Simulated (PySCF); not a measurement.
# UM06-L/def2-TZVPPD run of AlO (oxoaluminum)

What is the vertical ionisation energy of AlO (oxoaluminum) at UM06-L/def2-TZVPPD? Input form: a Python script.

The calculation is run with PySCF 2.14.0.

2 further runs of the same task are left out: 2 set aside as unsound or not needed.

**Experimental background.**

Q: How long is the bond?
A: A compiled value for the doublet Σ ground state is 1.6176 Å [4].

Q: What is known of its rotation and vibration?
A: For ²⁷Al¹⁶O in its ²Σ⁺ ground state, the compiled equilibrium rotational constant B_e is 0.6413856 cm⁻¹ [5]. The harmonic wavenumber ω_e is given as 979.49 cm⁻¹ [5] and 979.2 cm⁻¹ [1]. Both are harmonic constants, to be set beside a harmonic calculation; anharmonicity puts the observed fundamental lower by roughly 14 cm⁻¹.

Q: How strong is the bond?
A: Compiled spectroscopic data give D₀ = 4.23 × 10⁴ cm⁻¹, counted from the ground vibrational state [1]; this is about 5.2 eV. Two older compiled values lie on either side, at 106 kcal/mol (about 4.6 eV) [2] and 5.98 eV [3]. The first is preferred, since later determinations fall near 5.3 eV and the older two miss them widely.

Q: What separates D₀ from a calculated well depth?
A: Zero-point energy makes the well depth larger than D₀ by about 0.06 eV. A calculation without spin-orbit coupling adds roughly 0.02 eV more, because it misses the lowering of the separated atoms.

Q: What is the enthalpy of formation?
A: Compiled values for the gas are 91.2 kJ/mol [6] and 83.68 kJ/mol [7]. Both are old, and later evaluations are lower, near 67 kJ/mol.

Sources

[1] a printed reference work, on spectroscopic constants of ground-state diatomic molecules
[2] a printed reference work, on flame atomization and dissociation of metal compounds
[3] a printed reference work, on flame emission and atomic absorption spectrometry
[4] a printed reference work, on bond properties of heteronuclear diatomic molecules
[5] a printed reference work, on spectroscopic constants of diatomic molecules
[6] a printed reference work, on standard thermodynamic properties of inorganic substances
[7] a printed reference work, on thermochemical data of aluminium and boron compounds

This is context; the session makes no direct comparison.

**1. The molecule**

AlO has 2 atoms, charge 0, and is taken as a doublet. SMILES: `[O]=[Al]`. The coordinates come from a PBE0-D4/def2-TZVP relaxation.

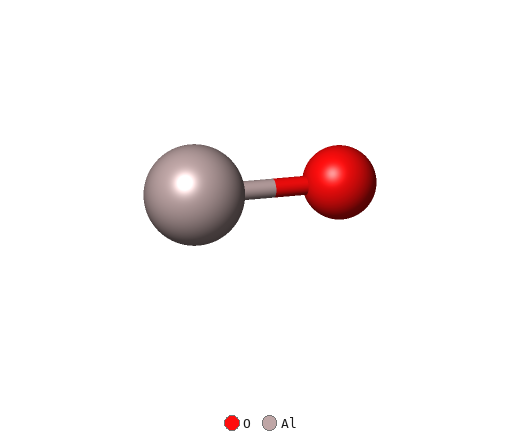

Viewed from a chosen angle; oxygen red, aluminium light grey.

**2. The energy at UM06-L/def2-TZVPPD**

File start.xyz:

```xyz
2

O      0.000000     0.000000    -0.024920
Al     0.000000     0.000000     1.594970
```

File calc.py:

```python
from pyscf import gto, dft

system = gto.M(
    atom='start.xyz',
    verbose=3,
    spin=1,
    basis='def2-tzvppd',
    charge=0,
    max_memory=1860,
)

ks = dft.UKS(system, xc='m06-l')
ks.conv_tol = 1e-10
ks.grids.level = 5
ks.kernel()
if not ks.converged:
    ks = ks.newton().run(ks.mo_coeff, ks.mo_occ)

etot = ks.e_tot
print(f'total energy: {etot:.8f} hartree')
```

Command:

```
$ OMP_NUM_THREADS=1 python calc.py
```

The program printed:

```text
WARN: HOMO -0.227070354593424 >= LUMO -0.227070354593398

converged SCF energy = -317.6269524212  <S^2> = 0.75723783  2S+1 = 2.0072248
total energy: -317.62695242 hartree
```

Run time: 27 s. Hardware: 1 thread of Arm Neoverse V2, shared host; peak memory 0.46 GiB.

**3. The singlet cation**

File job.py:

```python
from pyscf import gto, dft

system = gto.M(
    atom=[
    ('O', (0.000000, -0.000000, -0.024920)),
    ('Al', (-0.000000, 0.000000, 1.594970)),
],
    charge=1,
    verbose=3,
    basis='def2-tzvppd',
    max_memory=1860,
)

mf = dft.RKS(system, xc='m06-l')
mf.grids.level = 5
mf.conv_tol = 1e-10
mf.kernel()
if not mf.converged:
    mf = mf.newton().run(mf.mo_coeff, mf.mo_occ)

e_final = mf.e_tot
print(f'total energy: {e_final:.8f} hartree')
```

Command:

```
$ OMP_NUM_THREADS=1 python job.py
```

The program printed:

```text
converged SCF energy = -317.255294486539
total energy: -317.25529449 hartree
```

It took 12 s on 1 thread of Arm Neoverse V2, shared host; peak memory 0.45 GiB.

**4. What came out**

Level: UM06-L/def2-TZVPPD.

| quantity | value |
| --- | --- |
| doublet AlO: total energy | -317.62695 Eh |
| doublet AlO: dipole moment | 3.95 D |
| doublet AlO: HOMO energy (highest over α and β) | -6.58 eV |
| doublet AlO: LUMO energy (lowest over α and β) | -5.10 eV |
| doublet AlO: ⟨S²⟩ | 0.757 |
| singlet cation: total energy | -317.25529 Eh |
| singlet cation: HOMO energy | -14.20 eV |
| singlet cation: LUMO energy | -13.57 eV |
| singlet cation: HOMO–LUMO gap | 0.63 eV |
| vertical ionisation energy (to the singlet cation) | 10.113 eV |

Removing an electron at fixed nuclei costs 10.11 eV (976 kJ/mol). Only the singlet of the ionised species was computed; a triplet could lie lower.
